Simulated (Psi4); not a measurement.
# AlCl3 (SMILES Cl[Al](Cl)Cl) at B3LYP/6-31G(d) (spherical functions)

Aim: the vertical singlet–triplet gap of AlCl3 at B3LYP/6-31G* (spherical functions), from 2 runs. 

The results are computed with Psi4 1.11.

**What is known from experiment.**

The AlCl₃ monomer is a planar molecule of D₃h symmetry, in which three equivalent polar Al–Cl bonds surround an aluminium atom that is short of an electron pair and therefore readily forms the chlorine-bridged dimer Al₂Cl₆.

For the length of these bonds, one reference work gives 2.063 Å from gas electron diffraction [5] and another gives 206.8 pm (2.068 Å) [4], a difference of 0.005 Å. The electron-diffraction distance is averaged over thermal vibration and so exceeds the equilibrium distance of a static calculation, by roughly 0.01 Å.

The valence orbitals appear in the gas-phase photoelectron spectrum, for which a reference work lists six bands. The first four, at 12.01, 12.47, 12.73 and 13.33 eV, are assigned to chlorine π orbitals, and the last two, at 14.04 and 15.97 eV, to σ-bonding orbitals [3]. This count matches the symmetry: in D₃h the six chlorine π orbitals form four levels, two of them doubly degenerate, and the three σ-bonding orbitals form two levels, one of them doubly degenerate. The π bands span 1.32 eV, and the two σ bands lie 1.93 eV apart.

The enthalpy of formation of the gaseous monomer from the elements is given in compilations as −584.50 kJ/mol [1] and −583.2 kJ/mol [2], which differ by 1.3 kJ/mol. Both refer to one mole of AlCl₃ units as separate molecules, so the energy released on dimerisation is not included.

Sources

[1] a printed reference work, on thermochemical data of aluminium and boron compounds
[2] a printed reference work, on standard thermodynamic data of inorganic compounds
[3] a printed reference work, on photoelectron spectra of gaseous metal halides and oxides
[4] a printed reference work, on bond lengths and angles of period 3 molecules
[5] a printed reference work, on gas-phase structures of small inorganic molecules

The runs below aren't set against these values.

## (1) The molecule

AlCl3 has 4 atoms, charge 0, and is taken as a singlet. As SMILES, `Cl[Al](Cl)Cl`. Geometry: relaxed at PBE0-D4/def2-TZVP.

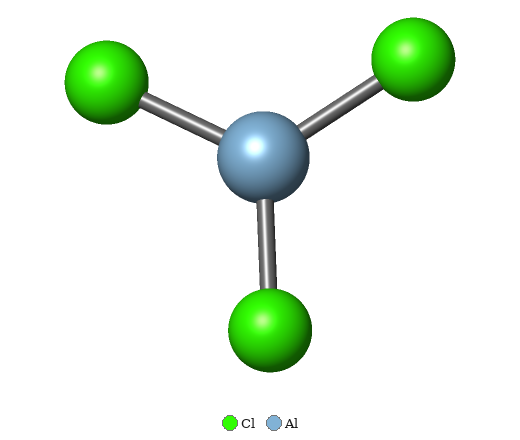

The structure, seen from a chosen angle (chlorine green, aluminium light blue).

## (2) Energy and gradient at B3LYP/6-31G(d) (spherical functions)

Contents of input.json:

```json
{
 "schema_name": "qcschema_input",
 "schema_version": 1,
 "molecule": {
  "schema_name": "qcschema_molecule",
  "schema_version": 2,
  "symbols": ["Cl", "Al", "Cl", "Cl"],
  "geometry": [-2.14493364, -0.2049219, 3.26206413, 1.89e-05, 0.0, -3.779e-05, 3.29182732, -2.08631433, -0.30921589, -1.14691258, 2.29125513, -2.95282935],
  "molecular_charge": 0,
  "molecular_multiplicity": 1,
  "fix_symmetry": "c1",
  "fix_com": true,
  "fix_orientation": true
 },
 "driver": "gradient",
 "model": {
  "method": "b3lyp",
  "basis": "6-31G*"
 },
 "keywords": {
  "puream": true,
  "e_convergence": 1e-09,
  "d_convergence": 1e-08,
  "scf_type": "pk",
  "dft_radial_points": 99,
  "dft_spherical_points": 590
 }
}
```

Started as:

```
$ psi4 --qcschema input.json -n 1 --memory 2200MB
```

stdout:

```text
[...]
  Running in c1 symmetry.
[...]
  Nuclear repulsion =  297.623989508481714
[...]
  Multiplicity = 1
[...]
  Nalpha       = 32
  Nbeta        = 32
[...]
    Number of basis functions: 72
[...]
   @RKS iter   1: -1623.14686678181897   -9.85807e-02   4.85036e-03 DIIS/ADIIS
[...]
   @RKS iter   8: -1623.22170553075716   -6.82121e-13   2.21584e-09 DIIS
[...]
    Orbital Energies [Eh]
    ---------------------
    Doubly Occupied:
       1A   -101.537861     2A   -101.537859     3A   -101.537851
       4A    -56.141923     5A     -9.472222     6A     -9.472220
       7A     -9.472189     8A     -7.231698     9A     -7.231697
      10A     -7.231661    11A     -7.227521    12A     -7.227497
      13A     -7.227495    14A     -7.226649    15A     -7.226649
      16A     -7.226646    17A     -4.233007    18A     -2.788689
      19A     -2.784335    20A     -2.784335    21A     -0.850148
      22A     -0.832997    23A     -0.832995    24A     -0.472801
      25A     -0.409129    26A     -0.409127    27A     -0.374625
      28A     -0.357224    29A     -0.357222    30A     -0.350748
      31A     -0.350747    32A     -0.333023
[...]
  @RKS Final Energy: -1623.22170553075716
   => Energetics <=
    Nuclear Repulsion Energy =            297.6239895084817135
    One-Electron Energy =               -2836.8670126922902455
    Two-Electron Energy =                 999.4616547199718752
    DFT Exchange-Correlation Energy =     -83.4403370669205344
    Empirical Dispersion Energy =           0.0000000000000000
    VV10 Nonlocal Energy =                  0.0000000000000000
    Total Energy =                      -1623.2217055307571627
[...]
 Multipole Moments:
 ------------------------------------------------------------------------------------
     Multipole            Electronic (a.u.)      Nuclear  (a.u.)        Total (a.u.)
 ------------------------------------------------------------------------------------
 L = 1.  Multiply by 2.5417464519 to convert [e a0] to [Debye]
 Dipole X            :          0.0000978           -0.0000756            0.0000222
 Dipole Y            :         -0.0003271            0.0003213           -0.0000058
 Dipole Z            :          0.0001311           -0.0001701           -0.0000391
 Magnitude           :                                                    0.0000453
[...]
  -Total Gradient:
     Atom            X                  Y                   Z
    ------   -----------------  -----------------  -----------------
       1        0.003881981095     0.000371380148    -0.005904561950
       2       -0.000002010804     0.000000063480     0.000001921629
       3       -0.005951481028     0.003770796417     0.000561567882
       4        0.002071684387    -0.004142344724     0.005341047486
[...]
```

The result, in JSON:

```text
{
 "driver": "gradient",
 "model": {
  "method": "b3lyp",
  "basis": "6-31G*"
 },
 "success": true,
 "return_result": [0.003881981095418291, 0.0003713801478261343, -0.005904561949896137, -2.0108040621015398e-06, 6.348009677187668e-08, 1.921628762377666e-06, -0.005951481027543892, 0.0037707964165683006, 0.0005615678816903499, 0.002071684386566776, -0.004142344724371638, 0.005341047486150108],
 "properties": {
  "calcinfo_nbasis": 72,
  "calcinfo_nmo": 72,
  "calcinfo_nalpha": 32,
  "calcinfo_nbeta": 32,
  "calcinfo_natom": 4,
  "nuclear_repulsion_energy": 297.6239895084817,
  "return_energy": -1623.2217055307572,
  "return_gradient": [0.003881981095418291, 0.0003713801478261343, -0.005904561949896137, -2.0108040621015398e-06, 6.348009677187668e-08, 1.921628762377666e-06, -0.005951481027543892, 0.0037707964165683006, 0.0005615678816903499, 0.002071684386566776, -0.004142344724371638, 0.005341047486150108],
  "scf_one_electron_energy": -2836.8670126922902,
  "scf_two_electron_energy": 999.4616547199719,
  "scf_xc_energy": -83.44033706692053,
  "scf_dipole_moment": [2.2166362691589114e-05, -5.815110900364573e-06, -3.90527647418093e-05],
  "scf_total_energy": -1623.2217055307572,
  "scf_total_gradient": [0.003881981095418291, 0.0003713801478261343, -0.005904561949896137, -2.0108040621015398e-06, 6.348009677187668e-08, 1.921628762377666e-06, -0.005951481027543892, 0.0037707964165683006, 0.0005615678816903499, 0.002071684386566776, -0.004142344724371638, 0.005341047486150108],
  "scf_iterations": 8
 }
}
```

It took 16 s on 1 thread of Intel Xeon Platinum 8259CL at 2.50GHz (Skylake/Cascade Lake), shared host; peak memory 0.59 GiB.

## (3) The triplet: a single-point energy at UB3LYP/6-31G(d) (spherical functions)

Contents of alcl3_ase.py:

```python
import numpy as np
from ase.calculators.psi4 import Psi4
from ase import Atoms

a = Atoms(['Cl', 'Al', 'Cl', 'Cl'], positions=[
    [-1.135050, -0.108440, 1.726210],
    [0.000010, 0.000000, -0.000020],
    [1.741960, -1.104030, -0.163630],
    [-0.606920, 1.212480, -1.562570],
])
calc = Psi4(atoms=a, method='b3lyp', basis='6-31G*', memory='2200MB', num_threads=1, charge=0, multiplicity=3, label='psi4-calc', reference='uks')
calc.psi4.set_options({'puream': True, 'e_convergence': 1e-09, 'd_convergence': 1e-08, 'scf_type': 'pk', 'dft_radial_points': 99, 'dft_spherical_points': 590, 'maxiter': 100})
a.calc = calc

print(f'energy: {a.get_potential_energy():.6f} eV')
```

Started as:

```
$ python alcl3_ase.py
```

psi4-calc.dat:

```text
[...]
  Running in c1 symmetry.
[...]
  Nuclear repulsion =  297.623989262121370
[...]
  Multiplicity = 3
[...]
  Nalpha       = 33
  Nbeta        = 31
[...]
    Number of basis functions: 72
[...]
   @UKS iter   1: -1622.93643485331995    1.11851e-01   4.13588e-03 ADIIS/DIIS
[...]
   @UKS iter  11: -1622.99469356409963   -3.86535e-12   2.79964e-09 DIIS
[...]
   @S^2 Observed:                2.004918745E+00
[...]
    Orbital Energies [Eh]
    ---------------------
    Alpha Occupied:
       1A   -101.562712     2A   -101.562710     3A   -101.562702
       4A    -56.092974     5A     -9.497699     6A     -9.497698
       7A     -9.497669     8A     -7.258743     9A     -7.258742
      10A     -7.258740    11A     -7.254459    12A     -7.254456
      13A     -7.254423    14A     -7.250733    15A     -7.250707
      16A     -7.250706    17A     -4.188975    18A     -2.740911
      19A     -2.740911    20A     -2.740057    21A     -0.875932
      22A     -0.861438    23A     -0.861438    24A     -0.485650
      25A     -0.428340    26A     -0.428339    27A     -0.392871
      28A     -0.392869    29A     -0.388967    30A     -0.374914
      31A     -0.367778    32A     -0.367778    33A     -0.114106
[...]
  @UKS Final Energy: -1622.99469356409963
   => Energetics <=
    Nuclear Repulsion Energy =            297.6239892621213698
    One-Electron Energy =               -2836.1072345346410657
    Two-Electron Energy =                 998.8804072276813031
    DFT Exchange-Correlation Energy =     -83.3918555192613411
    Empirical Dispersion Energy =           0.0000000000000000
    VV10 Nonlocal Energy =                  0.0000000000000000
    Total Energy =                      -1622.9946935640996344
[...]
 Multipole Moments:
 ------------------------------------------------------------------------------------
     Multipole            Electronic (a.u.)      Nuclear  (a.u.)        Total (a.u.)
 ------------------------------------------------------------------------------------
 L = 1.  Multiply by 2.5417464519 to convert [e a0] to [Debye]
 Dipole X            :          0.0000030           -0.0000023            0.0000007
 Dipole Y            :          0.0000270            0.0000006            0.0000276
 Dipole Z            :          0.0000363            0.0000041            0.0000404
 Magnitude           :                                                    0.0000490
[...]
```

Standard output:

```text
energy: -44163.935122 eV
```

Run time: 15 s. Hardware: 1 thread of Intel Xeon Platinum 8259CL at 2.50GHz (Skylake/Cascade Lake), shared host; peak memory 0.6 GiB.

## (4) What came out

At B3LYP/6-31G* (spherical functions):

```
                                        quantity           value
                           singlet: total energy  -1623.22171 Eh
                          singlet: dipole moment          0.00 D
                            singlet: HOMO energy        -9.06 eV
                            singlet: LUMO energy        -1.64 eV
                          singlet: HOMO–LUMO gap         7.42 eV
               singlet: largest force on an atom      0.364 eV/Å
                           triplet: total energy  -1622.99469 Eh
                          triplet: dipole moment          0.00 D
     triplet: HOMO energy (highest over α and β)        -3.10 eV
                                   triplet: ⟨S²⟩           2.005
vertical energy of the triplet above the singlet        6.177 eV
```

In words: At this shape the triplet lies 6.18 eV (142 kcal/mol) above the singlet. The largest force (singlet) is 0.36 eV/Å: the shape isn't a stationary point for this species at this level.
